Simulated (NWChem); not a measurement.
# C3H4 (cyclopropene): levels of theory compared

Aim: a comparison of 6 runs (HF/3-21G, B3LYP/6-31G*, SVWN5/aug-cc-pVDZ, r2SCAN/aug-cc-pVDZ, B3LYP/aug-cc-pVDZ, PBE/aug-cc-pVDZ) of C3H4 (cyclopropene). 

The calculation is run with NWChem 7.3.0.

1 further run of the same task is left out (set aside as unsound or not needed). Runs told in other sessions of the task aren't counted.

**Experimental background.**

Cyclopropene, C₃H₄: gas-phase structure, dipole moment and proton coupling

Cyclopropene is a planar three-membered carbon ring of C₂ᵥ symmetry, in which a C=C double bond of 1.2934 ± 0.0003 Å is closed by a methylene group through two equal C–C single bonds of 1.5051 ± 0.0003 Å [1]. These lengths imply a ring angle of only about 51° at the methylene carbon. The olefinic C–H bonds measure 1.0719 ± 0.0006 Å and the methylene C–H bonds 1.0853 ± 0.0008 Å [1]. The olefinic hydrogens are bent far outward, with an H–C=C angle of 149.95 ± 0.06°, while the methylene H–C–H angle is 114.32 ± 0.12° [1].

All these parameters are compiled values from microwave spectroscopy of the gas. They belong to the rₘ(ρ) structure, in which the moments of inertia of the isotopologues are scaled to remove most of the vibrational contribution, so they are best compared with a computed equilibrium geometry.

The total dipole moment of the free molecule is 0.45 D, a compiled value [2]; by symmetry it lies along the twofold axis. The three-bond coupling between the two olefinic protons, from ¹H NMR, probably in solution rather than the gas, is compiled as 1.3 Hz [3]. This is far below the roughly 10 Hz usual for cis protons on an open-chain double bond, a reduction commonly attributed to the wide H–C=C angles.

Sources

[1] a printed reference work, on gas-phase structures of small organic molecules
[2] a printed reference work, on calculated versus experimental dipole moments of hydrocarbons
[3] a printed reference work, on proton NMR spin systems and coupling constants

This is context; the session makes no direct comparison.

## (1) Starting point

C3H4 has 7 atoms, charge 0, and is taken as a singlet. SMILES: `C1=CC1`. The coordinates come from a PBE0-D4/def2-TZVP relaxation.

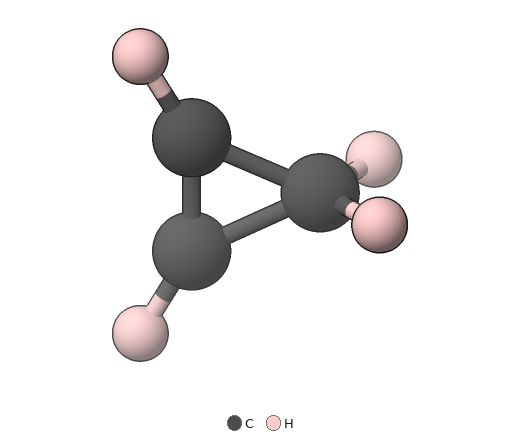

Viewed from a chosen angle; carbon dark grey, hydrogen pink.

## (2) Energy and forces at HF/3-21G (run 1)

File c3h4.nw:

```
START c3h4
TITLE "C3H4"
memory 2200 mb

GEOMETRY noautosym nocenter noautoz
  C     -0.752090    -0.248530    -0.376670
  C      0.214970     0.558440    -0.641260
  C      0.341100    -0.196810     0.646440
  H     -1.695090    -0.691520    -0.647080
  H      0.670660     1.282600    -1.294370
  H      0.170440     0.318020     1.592540
  H      1.050010    -1.022200     0.720390
END

BASIS spherical bse
  * library 3-21G
END

SCF
  nopen 0
  rhf
  thresh 1e-08
  maxiter 80
END

TASK scf gradient
```

The run is started by

```bash
$ nwchem c3h4.nw > c3h4.out
```

The program printed:

```text
[...]
  functions       =    35
[...]
  wavefunction    = RHF
[...]
         Total SCF energy =   -115.160634266803
      One-electron energy =   -280.746221714076
      Two-electron energy =    101.473089091695
 Nuclear repulsion energy =     64.112498355578
        Time for solution =      0.3s
[...]
                         RHF ENERGY GRADIENTS
    atom               coordinates                        gradient
                 x          y          z           x          y          z
   1 C      -1.421244  -0.469654  -0.711803    0.014154   0.000738   0.013129
   2 C       0.406234   1.055299  -1.211806    0.001528  -0.009788   0.016591
   3 C       0.644586  -0.371917   1.221594   -0.014491   0.008362  -0.027457
   4 H      -3.203256  -1.306783  -1.222804   -0.012320  -0.006010  -0.003192
   5 H       1.267364   2.423763  -2.446005    0.006268   0.009502  -0.008278
   6 H       0.322085   0.600971   3.009464   -0.001418   0.004470   0.008421
   7 H       1.984231  -1.931678   1.361340    0.006279  -0.007275   0.000786
[...]
```

Wall time 0.89 s (1 thread of Intel Xeon 6975P-C (Granite Rapids), shared host); peak memory 0.1 GiB.

## (3) Energy and forces at B3LYP/6-31G(d) (Cartesian functions) (run 2)

File nw.nw:

```
start nw
title "C3H4"
memory total 2200 mb

geometry units atomic noautosym nocenter noautoz
  C   -1.42124412  -0.46965363  -0.71180314
  C    0.40623443   1.05529866  -1.21180577
  C    0.64458558  -0.37191700   1.22159456
  H   -3.20325586  -1.30678341  -1.22280398
  H    1.26736372   2.42376273  -2.44600480
  H    0.32208492   0.60097070   3.00946444
  H    1.98423133  -1.93167804   1.36133980
end

basis "ao basis" cartesian
  C library 6-31G*
  H library 6-31G*
end

dft
  xc b3lyp
  mult 1
  grid xfine
  convergence energy 1e-08
  maxiter 100
  mulliken
  print low
end

task dft gradient
```

The run is started by

```bash
$ nwchem nw.nw > nw.out
```

The program printed:

```text
[...]
 d= 0,ls=0.0,diis     1   -116.5871500110 -1.81D+02  1.03D-02  3.16D-01     1.4
[...]
 d= 0,ls=0.0,diis     8   -116.6187970333 -3.70D-10  1.10D-07  2.77D-11     9.5
         Total DFT energy =     -116.618797033267
      One electron energy =     -282.286019784476
           Coulomb energy =      119.280140010779
    Exchange-Corr. energy =      -17.725410993532
 Nuclear repulsion energy =       64.112493733963
[...]
      Total Density - Mulliken Population Analysis
     ---------------------------------------------
    Atom       Charge   Shell Charges
 -----------   ------   -------------------------------------------------------
    1 C    6     6.11   1.99  0.70  2.07  0.56  0.77  0.02
    2 C    6     6.11   1.99  0.70  2.07  0.56  0.77  0.02
    3 C    6     6.32   1.99  0.68  2.09  0.60  0.93  0.03
    4 H    1     0.86   0.52  0.34
    5 H    1     0.86   0.52  0.34
    6 H    1     0.87   0.53  0.33
    7 H    1     0.87   0.53  0.33
[...]
                         DFT ENERGY GRADIENTS
    atom               coordinates                        gradient
                 x          y          z           x          y          z
   1 C      -1.421244  -0.469654  -0.711803    0.009673   0.005386   0.001471
   2 C       0.406234   1.055299  -1.211806   -0.005873  -0.007580   0.005731
   3 C       0.644586  -0.371917   1.221595   -0.002338   0.001351  -0.004427
   4 H      -3.203256  -1.306783  -1.222804    0.002139   0.001080   0.000497
   5 H       1.267364   2.423763  -2.446005   -0.001141  -0.001655   0.001394
   6 H       0.322085   0.600971   3.009464   -0.000385  -0.000571  -0.003170
   7 H       1.984231  -1.931678   1.361340   -0.002075   0.001990  -0.001497
 Task  times  cpu:       11.2s     wall:       11.2s
 Total times  cpu:       11.3s     wall:       11.3s
```

It took 12 s on 1 thread of Intel Xeon 6975P-C (Granite Rapids), shared host; peak memory 0.14 GiB.

Runs 3 to 5 aren't shown in full; the table further down has their settings and results.

## (4) Energy and forces at PBE/aug-cc-pVDZ (run 6)

File run.py:

```python
from ase import Atoms
from ase.calculators.nwchem import NWChem

system = Atoms('CCCHHHH', positions=[
    [-0.752090, -0.248530, -0.376670],
    [0.214970, 0.558440, -0.641260],
    [0.341100, -0.196810, 0.646440],
    [-1.695090, -0.691520, -0.647080],
    [0.670660, 1.282600, -1.294370],
    [0.170440, 0.318020, 1.592540],
    [1.050010, -1.022200, 0.720390],
])

calc = NWChem(
    label='c3h4',
    theory='dft',
    memory='2200 mb',
    basis='aug-cc-pVDZ',
    basispar='spherical bse',
    dft={'xc': 'xpbe96 cpbe96', 'mult': '1', 'grid': 'fine', 'convergence': 'energy 1e-08', 'iterations': '100', 'mulliken': None},
)
system.calc = calc

forces = system.get_forces()
e = system.get_potential_energy()
print(f"E = {e:.6f} eV")
print("forces (eV/A):")
for s, f in zip(system.symbols, forces):
    print(f"{s:2s} {f[0]:10.5f} {f[1]:10.5f} {f[2]:10.5f}")
print("dipole (e A):", system.get_dipole_moment().round(4))
```

The run is started by

```bash
$ export ASE_NWCHEM_COMMAND="nwchem PREFIX.nwi > PREFIX.nwo"
$ python run.py
```

The program printed:

```text
E = -3169.332124 eV
forces (eV/A):
C    -1.04356   -0.73220    0.07297
C     0.84744    0.84538   -0.44470
C     0.18599   -0.10742    0.35229
H    -0.47622   -0.22338   -0.13694
H     0.22975    0.36561   -0.33013
H    -0.06844    0.22543    0.43827
H     0.32504   -0.37343    0.04823
dipole (e A): [-0.0453  0.0261 -0.0858]
```

The calculator wrote c3h4.nwi:

```
title "c3h4"

permanent_dir c3h4

scratch_dir c3h4

start c3h4

geometry units angstrom nocenter noautosym noautoz
  C  -7.5209000000000004e-01 -2.4853000000000000e-01 -3.7667000000000000e-01
  C  2.1496999999999999e-01 5.5844000000000005e-01 -6.4126000000000005e-01
  C  3.4110000000000001e-01 -1.9681000000000001e-01 6.4644000000000001e-01
  H  -1.6950900000000000e+00 -6.9152000000000002e-01 -6.4707999999999999e-01
  H  6.7066000000000003e-01 1.2826000000000000e+00 -1.2943700000000000e+00
  H  1.7044000000000001e-01 3.1802000000000002e-01 1.5925400000000001e+00
  H  1.0500100000000001e+00 -1.0222000000000000e+00 7.2038999999999997e-01
end

memory 2200 mb

basis spherical bse noprint
   * library aug-cc-pVDZ
end

dft
  xc xpbe96 cpbe96
  mult 1
  grid fine
  convergence energy 1e-08
  iterations 100
  mulliken
end

task dft gradient
```

c3h4.nwo:

```text
Northwest Computational Chemistry Package (NWChem) 7.3.0
             --------------------------------------------------------

           Job information
           ---------------

    nwchem branch   = 7.3.0
    use scalapack   = T
    input           = c3h4.nwi
    prefix          = c3h4.
    data base       = c3h4/c3h4.db
    status          = startup
    nproc           =        1

           Memory information
           ------------------

    heap     =     72089598 doubles =      550.0 Mbytes
    stack    =     72089595 doubles =      550.0 Mbytes
    global   =    144179200 doubles =     1100.0 Mbytes (distinct from heap & stack)
    total    =    288358393 doubles =     2200.0 Mbytes
    verify   = yes
    hardfail = no

           Directory information
           ---------------------

  0 permanent = c3h4
  0 scratch   = c3h4

                                NWChem Input Module
                                -------------------

                                       c3h4
                                       ----

[... 99 lines left out ...]
  convergence criterion.
[... 17 lines left out ...]
          Convergence on gradient requested:  5.00D-04
[... 22 lines left out ...]
          Convergence aids based upon iterative change in
[... 28 lines left out ...]
 1-e energy   =    -279.197789
[... 41 lines left out ...]
         Total DFT energy =     -116.470808247648
[... 2 lines left out ...]
    Exchange-Corr. energy =      -17.564218275471
[... 814 lines left out ...]
          Convergence on energy requested:  1.00D-08
[... 20 lines left out ...]
          Spatial weights used:  Erf1
[... 4 lines left out ...]
          total energy or number of iterations.
[... 18 lines left out ...]
                            NWChem DFT Gradient Module
                            --------------------------

                                       c3h4

  charge          =   0.00
  wavefunction    = closed shell

                         DFT ENERGY GRADIENTS

    atom               coordinates                        gradient
                 x          y          z           x          y          z
   1 C      -1.421244  -0.469654  -0.711803    0.020294   0.014239  -0.001419
   2 C       0.406234   1.055299  -1.211806   -0.016480  -0.016440   0.008648
   3 C       0.644586  -0.371917   1.221594   -0.003617   0.002089  -0.006851
   4 H      -3.203256  -1.306783  -1.222804    0.009261   0.004344   0.002663
   5 H       1.267364   2.423763  -2.446005   -0.004468  -0.007110   0.006420
   6 H       0.322085   0.600971   3.009464    0.001331  -0.004384  -0.008523
   7 H       1.984231  -1.931678   1.361340   -0.006321   0.007262  -0.000938

                 ----------------------------------------
                 |  Time  |  1-e(secs)   |  2-e(secs)   |
                 ----------------------------------------
                 |  CPU   |       0.01   |       2.66   |
                 ----------------------------------------
                 |  WALL  |       0.01   |       2.66   |
                 ----------------------------------------

 Task  times  cpu:       16.7s     wall:       16.7s
 Total times  cpu:       16.7s     wall:       16.7s
```

Wall time 18 s (1 thread of Intel Xeon 6975P-C (Granite Rapids), shared host); peak memory 0.12 GiB.

## (5) Overview of the runs

| run | level | Cartesian functions | iteration cap | energy (Eh) | largest force (eV/Å) | wall time |
| --- | --- | --- | --- | --- | --- | --- |
| 1 | HF/3-21G | no | 80 | -115.160634 | 1.653 | 0.89 s |
| 2 | B3LYP/6-31G* (Cartesian functions) | yes | 100 | -116.618797 | 0.574 | 12 s |
| 3 | SVWN5/aug-cc-pVDZ | no | 100 | -115.524523 | 0.651 | 13 s |
| 4 | r2SCAN/aug-cc-pVDZ | no | 100 | -116.554015 | 0.888 | 21 s |
| 5 | B3LYP/aug-cc-pVDZ | no | 100 | -116.631328 | 0.825 | 17 s |
| 6 | PBE/aug-cc-pVDZ | no | 100 | -116.470808 | 1.277 | 18 s |

## (6) What came out

| quantity | value |
| --- | --- |
| run 6: total energy | -116.47081 Eh |
| run 6: dipole moment | 0.48 D |
| run 6: HOMO energy | -6.08 eV |
| run 6: LUMO energy | -1.04 eV |
| run 6: HOMO–LUMO gap | 5.04 eV |
| run 6: largest force on an atom | 1.277 eV/Å |

**Reading.** Over runs 1, 5, 6 the dipole moment (its size) runs from 0.48 D (B3LYP/aug-cc-pVDZ) to 0.54 D (HF/3-21G). The two ends differ in method and basis. Over runs 1, 5, 6 the HOMO–LUMO gap runs from 5.04 eV (PBE/aug-cc-pVDZ) to 14.62 eV (HF/3-21G). Totals of different functionals can't be ranked against each other. All runs together took 83 s, the longest 21 s.
